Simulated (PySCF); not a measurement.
**LiBr (SMILES [Li][Br]) at PBE0/STO-3G**

Aim: the vertical ionisation energy of LiBr at PBE0/STO-3G, from 2 runs. The job is set up through a Python script.

Program for the calculation: PySCF 2.14.0.

8 further runs of the same task are left out: 8 set aside as unsound or not needed.

**What is known from experiment.**

**Q: How long is the bond?**
A: The equilibrium Li–Br distance in the gas-phase molecule is $2.17$ Å, a compiled value [4]. The rotational constant of the $X\,^1\Sigma^+$ ground state, compiled from molecular spectroscopy, is $B_e = 0.5554\ \mathrm{cm^{-1}}$ [6]. The two agree if the lithium is $^7\mathrm{Li}$; with $^6\mathrm{Li}$ the constant would be about 15% larger at the same distance.

**Q: What is the vibrational frequency?**
A: The compiled harmonic constant of the ground state is $\omega_e = 563.2\ \mathrm{cm^{-1}}$ [6]. Another reference work gives $563\ \mathrm{cm^{-1}}$ as the fundamental [1]. That label is doubtful, because anharmonicity puts the fundamental several $\mathrm{cm^{-1}}$ below $\omega_e$. A calculated harmonic frequency is best set beside the first value.

**Q: How strong is the bond?**
A: Reference works give a dissociation energy $D_e$ of $423\ \mathrm{kJ/mol}$, to neutral atoms rather than ions [1], a diatomic bond strength of $418\ \mathrm{kJ/mol}$ [2], and an experimental bond energy of $101\ \mathrm{kcal/mol}$ [3]. In common units these span about $5\ \mathrm{kJ/mol}$, so they suit a general comparison better than a fine test.

**Q: How large is the dipole moment?**
A: Compiled gas-phase values are $7.23$ D [4], $7.27$ D [5] and $24.26 \times 10^{-30}\ \mathrm{C\,m}$ [1]. The last equals the second after conversion, and the whole spread is below 1%.

**Q: What is known of the field gradient at bromine?**
A: The $^{79}\mathrm{Br}$ quadrupole coupling has a magnitude of $37.2\ \mathrm{MHz}$ in a compilation from 1955 [7]. This is an old value, and it does not fix the sign of the gradient.

Sources

[1] a printed reference work, on ionic bonding in gas-phase alkali halide molecules
[2] a printed reference work, on melting points, boiling points and bond dissociation energies
[3] a printed reference work, on polar covalence and bond energies of gaseous halides
[4] a printed reference work, on thermodynamic properties and molecular dipole moments tables
[5] a printed reference work, on bond lengths and dipole moments of small molecules
[6] a printed reference work, on spectroscopic constants of diatomic molecules
[7] a printed reference work, on nuclear quadrupole coupling in diatomic halides

This is context; the session makes no direct comparison.

## Step 1: The structure to begin with

LiBr has 2 atoms, charge 0, and is taken as a singlet. SMILES: `[Li][Br]`. The coordinates come from a PBE0-D4/def2-TZVP relaxation.

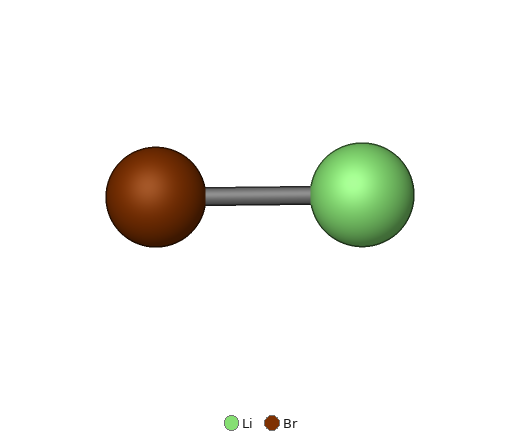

Viewed from a chosen angle; lithium green, bromine brown.

## Step 2: A single-point energy at PBE0/STO-3G

input.py

```python
# [Li][Br]
from pyscf import gto, dft

mol = gto.M(
    atom='''
Li    -0.910300     0.277700    -0.476100
Br     0.939700    -0.337900     0.480100
''',
    verbose=3,
    max_memory=1860,
    basis='sto-3g',
    spin=0,
)

myscf = dft.RKS(mol)
myscf.xc = 'pbe0'
myscf.grids.level = 5
myscf.conv_tol = 1e-10
myscf.kernel()
if not myscf.converged:
    myscf = myscf.newton().run(myscf.mo_coeff, myscf.mo_occ)

etot = myscf.e_tot
print('E = %.10f Eh' % etot)
```

Launch:

```sh
$ OMP_NUM_THREADS=1 python input.py
```

Log:

```text
converged SCF energy = -2553.25130031107
E = -2553.2513003111 Eh
```

It took 1.8 s on 1 thread of Arm Neoverse V1, shared host; peak memory 0.19 GiB.

## Step 3: The doublet cation, same level

geometry.xyz

```xyz
2
BrLi
Li    -0.910300     0.277700    -0.476100
Br     0.939700    -0.337900     0.480100
```

input.py

```python
from pyscf import gto, dft

molecule = gto.M(
    atom='geometry.xyz',
    max_memory=1860,
    spin=1,
    basis='sto-3g',
    verbose=4,
    charge=1,
)

ks = dft.UKS(molecule)
ks.xc = 'pbe0'
ks.grids.level = 5
ks.conv_tol = 1e-10
ks.kernel()
if not ks.converged:
    ks = ks.newton().run(ks.mo_coeff, ks.mo_occ)

etot = ks.e_tot
print('E = %.10f Eh' % etot)
```

Launch:

```sh
$ OMP_NUM_THREADS=1 python input.py
```

Log:

```text
PySCF version 2.14.0

[INPUT] num. atoms = 2
[INPUT] num. electrons = 37
[INPUT] charge = 1
[INPUT] spin (= nelec alpha-beta = 2S) = 1
[INPUT] symmetry False subgroup None
[INPUT] Mole.unit = angstrom
[INPUT] Symbol           X                Y                Z      unit          X                Y                Z       unit  Magmom
[INPUT]  1 Li    -0.910300000000   0.277700000000  -0.476100000000 AA   -1.720217691192   0.524776944792  -0.899698607905 Bohr   0.0
[INPUT]  2 Br     0.939700000000  -0.337900000000   0.480100000000 AA    1.775775639254  -0.638538457491   0.907257512404 Bohr   0.0

nuclear repulsion = 25.5866589896892
number of shells = 11
number of NR pGTOs = 69
number of NR cGTOs = 23
basis = sto-3g
ecp = {}

[... 32 lines left out ...]
WARN: beta  nocc = 18  HOMO -0.552157659740735 >= LUMO -0.552157619960463
[... 1 line left out ...]
WARN: HOMO -0.552157619960459 >= LUMO -0.552157619960463
[... 30 lines left out ...]
converged SCF energy = -2552.96086744828  <S^2> = 0.75047799  2S+1 = 2.0004779
E = -2552.9608674483 Eh
```

It took 2.5 s on 1 thread of Arm Neoverse V1, shared host; peak memory 0.19 GiB.

## Step 4: Outcome

At PBE0/STO-3G:

| quantity | value |
| --- | --- |
| singlet LiBr: total energy | -2553.25130 Eh |
| singlet LiBr: dipole moment | 3.91 D |
| singlet LiBr: HOMO energy | -4.98 eV |
| singlet LiBr: LUMO energy | -0.35 eV |
| singlet LiBr: HOMO–LUMO gap | 4.64 eV |
| doublet cation: total energy | -2552.96087 Eh |
| doublet cation: HOMO energy (highest over α and β) | -13.60 eV |
| doublet cation: LUMO energy (lowest over α and β) | -10.96 eV |
| doublet cation: ⟨S²⟩ | 0.750 |
| vertical ionisation energy (to the doublet cation) | 7.903 eV |

What this shows: Removing an electron at fixed nuclei costs 7.90 eV (763 kJ/mol). −ε(HOMO) before ionisation, 4.98 eV, is 2.92 eV below this ionisation energy. In a minimal basis such a difference can be off by several eV, whatever the method.
